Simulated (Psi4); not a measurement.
# As2 (SMILES [As]#[As]): levels of theory compared

Aim: a comparison of 4 runs (B3LYP/def2-TZVPPD, BHLYP/def2-TZVPPD, PBE/def2-TZVPPD, TPSS/def2-TZVPPD) of As2. 

The calculation is run with Psi4 1.11.

2 further runs of the same task are left out: 1 that didn't finish, 1 set aside as unsound or not needed.

**What is known from experiment.**

The values describe the free arsenic dimer and come from reference works. For the ground state, X ¹Σg⁺, the compiled equilibrium bond length is 2.103 Å [1] and the compiled harmonic frequency ωe is 429.6 cm⁻¹ [1]. Both refer to the minimum of the potential curve, so a computed bond length and harmonic frequency can be set directly beside them.

The dissociation energy is given as 3.96 eV [1], 91 kcal/mol [3] and 91.6 kcal/mol [4], the last being an old compiled value. The three agree to within 1 kcal/mol, but reference works often draw on the same measurements, so this need not be independent confirmation. The energy is that of breaking the whole triple bond, and the separated atoms have to be computed in their spin-polarised quartet ground state.

The first ionisation potential is compiled as 9.69 eV [2]. It is a difference in total energy between cation and molecule, not an orbital energy.

The enthalpy of formation of the gas from the elements is listed as 53.30 kcal/mol at 0 K [5] and 53.1 kcal/mol at 298.15 K [5]. These are old values and later evaluations are lower, so neither is a sound benchmark. The comparison would also test the description of solid arsenic, the reference state, as much as that of the molecule.

Sources

[1] a printed reference work, on molecular orbitals and spectroscopic parameters of dimers
[2] a printed reference work, on ionic radii, ionisation potentials and electron affinities
[3] a printed reference work, on polar covalent bond energies of small molecules
[4] a printed reference work, on covalent bond energies and electronegativity of elements
[5] a printed reference work, on standard thermochemical data for arsenic and barium compounds

The runs below aren't set against these values.

### Step 1. The system as given

As2 has 2 atoms, charge 0, and is taken as a singlet. SMILES: `[As]#[As]`. The As1–As2 distance was set to 2.716 Å, away from the relaxed value.

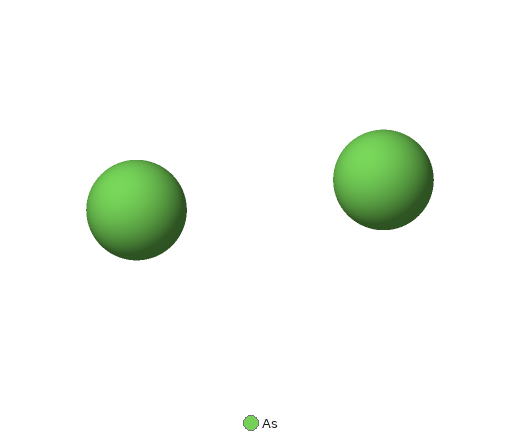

The structure, seen from a chosen angle (arsenic green).

### Step 2. Energy and gradient at B3LYP/def2-TZVPPD (run 1)

The input, job.inp:

```
memory 2200 MB

molecule {
  0 1
  As     0.000000     0.000000    -0.624210
  As     0.000000     0.000000     2.091490
  symmetry c1
}

set globals {
  basis                def2-TZVPPD
  reference            rks
  puream               true
  e_convergence        1e-09
  d_convergence        1e-08
  scf_type             pk
  dft_radial_points    99
  dft_spherical_points 590
}

E, wfn = gradient('b3lyp', return_wfn=True)
oeprop(wfn, 'WIBERG_LOWDIN_INDICES', 'QUADRUPOLE', 'MULLIKEN_CHARGES')
```

The run is started by

```bash
$ psi4 -i job.inp -o job.out -n 1
```

job.out:

```text
[...]
  Running in c1 symmetry.
[...]
  Nuclear repulsion =  212.200899370191820
[...]
  Multiplicity = 1
[...]
  Nalpha       = 33
  Nbeta        = 33
[...]
    Number of basis functions: 108
[...]
   @RKS iter   1: -4469.58525756269046   -4.60259e+00   3.49867e-02 DIIS/ADIIS
[...]
   @RKS iter   8: -4471.75885898434444   -1.94632e-10   9.75801e-09 DIIS
[...]
  @RKS Final Energy: -4471.75885898434444
   => Energetics <=
    Nuclear Repulsion Energy =            212.2008993701918200
    One-Electron Energy =               -6650.9984023713577699
    Two-Electron Energy =                2100.5420527818505434
    DFT Exchange-Correlation Energy =    -133.5034087650291781
    Empirical Dispersion Energy =           0.0000000000000000
    VV10 Nonlocal Energy =                  0.0000000000000000
    Total Energy =                      -4471.7588589843444424
[...]
  -Total Gradient:
     Atom            X                  Y                   Z
    ------   -----------------  -----------------  -----------------
       1        0.000000000000    -0.000000000000    -0.099399516023
       2       -0.000000000000     0.000000000000     0.099399516144
[...]
 Multipole Moments:
 ------------------------------------------------------------------------------------
     Multipole            Electronic (a.u.)      Nuclear  (a.u.)        Total (a.u.)
 ------------------------------------------------------------------------------------
 L = 1.  Multiply by 2.5417464519 to convert [e a0] to [Debye]
 Dipole X            :         -0.0000000            0.0000000           -0.0000000
 Dipole Y            :         -0.0000000            0.0000000           -0.0000000
 Dipole Z            :          0.0000073           -0.0000000            0.0000073
 Magnitude           :                                                    0.0000073
 L = 2.  Multiply by 1.3450342976 to convert [e a0^2] to [Debye ang]
 Quadrupole XX       :        -27.3880535            0.0000000          -27.3880535
 Quadrupole XY       :          0.0000000            0.0000000            0.0000000
[...]
  Mulliken Charges: (a.u.)
   Center  Symbol    Alpha    Beta     Spin     Total
       1    AS    16.50000 16.50000  0.00000 -0.00000
       2    AS    16.50000 16.50000  0.00000  0.00000
   Total alpha = 33.00000, Total beta = 33.00000, Total charge =  0.00000
  Wiberg Bond Indices using Orthogonal Lowdin Orbitals:
[...]
```

Wall time 40 s (1 thread of AMD EPYC 7R43 (Zen 3), shared host); peak memory 0.76 GiB.

### Step 3. A single-point energy at BHLYP/def2-TZVPPD (run 2)

The input, run.py:

```python
import psi4

psi4.set_memory('2200 MB')
psi4.set_num_threads(1)
psi4.set_output_file('output.dat', False)

molecule = psi4.geometry("""
0 1
As     0.000000     0.000000    -0.624210
As     0.000000     0.000000     2.091490
symmetry c1
no_reorient
no_com
""")

psi4.set_options({
    'basis': 'def2-TZVPPD',
    'reference': 'rks',
    'puream': True,
    'e_convergence': 1e-09,
    'd_convergence': 1e-08,
    'scf_type': 'pk',
    'dft_radial_points': 99,
    'dft_spherical_points': 590,
})

e_tot, wfn = psi4.energy("bhhlyp", return_wfn=True)
print(f'bhhlyp energy: {e_tot:.10f} Eh')
```

The run is started by

```bash
$ python run.py
```

output.dat:

```text
[...]
  Running in c1 symmetry.
[...]
  Nuclear repulsion =  212.200899370191877
[...]
  Multiplicity = 1
[...]
  Nalpha       = 33
  Nbeta        = 33
[...]
    Number of basis functions: 108
[...]
   @RKS iter   1: -4469.73097128592235   -5.51649e+00   3.27050e-02 DIIS/ADIIS
[...]
   @RKS iter   9: -4471.61698525672182   -6.36646e-12   1.59410e-09 DIIS
[...]
    Orbital Energies [Eh]
    ---------------------
    Doubly Occupied:
       1A   -428.473689     2A   -428.473687     3A    -54.819033
       4A    -54.819030     5A    -48.938280     6A    -48.938280
       7A    -48.938271     8A    -48.938271     9A    -48.937581
      10A    -48.937558    11A     -7.426026    12A     -7.426008
      13A     -5.405643    14A     -5.405643    15A     -5.405634
      16A     -5.405634    17A     -5.402682    18A     -5.402635
      19A     -1.859452    20A     -1.859452    21A     -1.859300
      22A     -1.859299    23A     -1.857114    24A     -1.857114
      25A     -1.856923    26A     -1.856494    27A     -1.856494
      28A     -1.855314    29A     -0.670174    30A     -0.586764
      31A     -0.302276    32A     -0.258228    33A     -0.258228
[...]
  @RKS Final Energy: -4471.61698525672182
   => Energetics <=
    Nuclear Repulsion Energy =            212.2008993701918769
    One-Electron Energy =               -6651.5747531407650968
    Two-Electron Energy =                2052.3984538529985002
    DFT Exchange-Correlation Energy =     -84.6415853391470705
    Empirical Dispersion Energy =           0.0000000000000000
    VV10 Nonlocal Energy =                  0.0000000000000000
    Total Energy =                      -4471.6169852567218186
[...]
 Multipole Moments:
 ------------------------------------------------------------------------------------
     Multipole            Electronic (a.u.)      Nuclear  (a.u.)        Total (a.u.)
 ------------------------------------------------------------------------------------
 L = 1.  Multiply by 2.5417464519 to convert [e a0] to [Debye]
 Dipole X            :         -0.0000000            0.0000000           -0.0000000
 Dipole Y            :         -0.0000000            0.0000000           -0.0000000
 Dipole Z            :        -91.5009918           91.5009925            0.0000008
 Magnitude           :                                                    0.0000008
[...]
```

The script printed:

```text
bhhlyp energy: -4471.6169852567 Eh
```

It took 10 s on 1 thread of AMD EPYC 7R43 (Zen 3), shared host; peak memory 0.77 GiB.

Run 3 isn't shown in full; the table further down has it.

### Step 4. A single-point energy at TPSS/def2-TZVPPD (run 4)

The input, as2.py:

```python
import psi4

psi4.set_memory('2200 MB')
psi4.set_num_threads(1)
psi4.set_output_file('run.log', False)

molecule = psi4.geometry("""
0 1
As     0.00000000     0.00000000    -1.17958594
As     0.00000000     0.00000000     3.95234329
units au
symmetry c1
""")

options = {'puream': True, 'e_convergence': 1e-09, 'd_convergence': 1e-08, 'scf_type': 'pk', 'dft_radial_points': 99, 'dft_spherical_points': 590}
psi4.set_options(options)

E, wfn = psi4.energy("tpss/def2-TZVPPD", return_wfn=True)
print(f'total energy {E:.8f} hartree = {E * 27.211386:.5f} eV')
```

The run is started by

```bash
$ python as2.py
```

run.log:

```text
[...]
  Running in c1 symmetry.
[...]
  Nuclear repulsion =  212.200899738440086
[...]
  Multiplicity = 1
[...]
  Nalpha       = 33
  Nbeta        = 33
[...]
    Number of basis functions: 108
[...]
   @RKS iter   1: -4469.25067336682787   -4.01097e+00   3.61388e-02 DIIS/ADIIS
[...]
   @RKS iter  11: -4471.58346969049944    0.00000e+00   1.21505e-10 DIIS
[...]
    Orbital Energies [Eh]
    ---------------------
    Doubly Occupied:
       1A   -424.835726     2A   -424.835724     3A    -53.361590
       4A    -53.361583     5A    -47.666597     6A    -47.666597
       7A    -47.666587     8A    -47.666587     9A    -47.665918
      10A    -47.665890    11A     -6.823467    12A     -6.823457
      13A     -4.897024    14A     -4.897024    15A     -4.897023
      16A     -4.897023    17A     -4.894277    18A     -4.894250
      19A     -1.537227    20A     -1.537226    21A     -1.537183
      22A     -1.537182    23A     -1.535292    24A     -1.535292
      25A     -1.535209    26A     -1.534824    27A     -1.534824
      28A     -1.533709    29A     -0.549945    30A     -0.488544
      31A     -0.243276    32A     -0.212726    33A     -0.212726
[...]
  @RKS Final Energy: -4471.58346969049944
   => Energetics <=
    Nuclear Repulsion Energy =            212.2008997384400857
    One-Electron Energy =               -6650.3462168865826243
    Two-Electron Energy =                2132.3441502456375929
    DFT Exchange-Correlation Energy =    -165.7823027879941549
    Empirical Dispersion Energy =           0.0000000000000000
    VV10 Nonlocal Energy =                  0.0000000000000000
    Total Energy =                      -4471.5834696904994416
[...]
 Multipole Moments:
 ------------------------------------------------------------------------------------
     Multipole            Electronic (a.u.)      Nuclear  (a.u.)        Total (a.u.)
 ------------------------------------------------------------------------------------
 L = 1.  Multiply by 2.5417464519 to convert [e a0] to [Debye]
 Dipole X            :         -0.0000000            0.0000000           -0.0000000
 Dipole Y            :         -0.0000000            0.0000000           -0.0000000
 Dipole Z            :          0.0000000            0.0000000            0.0000000
 Magnitude           :                                                    0.0000000
[...]
```

Standard output:

```text
total energy -4471.58346969 hartree = -121677.98382 eV
```

Run time: 29 s. Hardware: 1 thread of AMD EPYC 7R43 (Zen 3), shared host; peak memory 0.82 GiB.

### Step 5. The series

```csv
run,level,task,energy (Eh),dipole moment (D),HOMO energy (eV),LUMO energy (eV),wall time
1,B3LYP/def2-TZVPPD,gradient,-4471.758859,0.00,-6.29,-3.96,40 s
2,BHLYP/def2-TZVPPD,energy,-4471.616985,0.00,-7.03,-3.13,10 s
3,PBE/def2-TZVPPD,energy,-4471.018950,0.00,-5.72,-4.39,15 s
4,TPSS/def2-TZVPPD,energy,-4471.583470,0.00,-5.79,-4.41,29 s
```

### Step 6. Summary of results

```
            quantity           value
 run 4: total energy  -4471.58347 Eh
run 4: dipole moment          0.00 D
  run 4: HOMO energy        -5.79 eV
  run 4: LUMO energy        -4.41 eV
run 4: HOMO–LUMO gap         1.38 eV
```

In words: The HOMO–LUMO gap runs from 1.33 eV (PBE/def2-TZVPPD) to 3.89 eV (BHLYP/def2-TZVPPD). Totals of different functionals can't be ranked against each other. All runs together took 94 s, the longest 40 s.
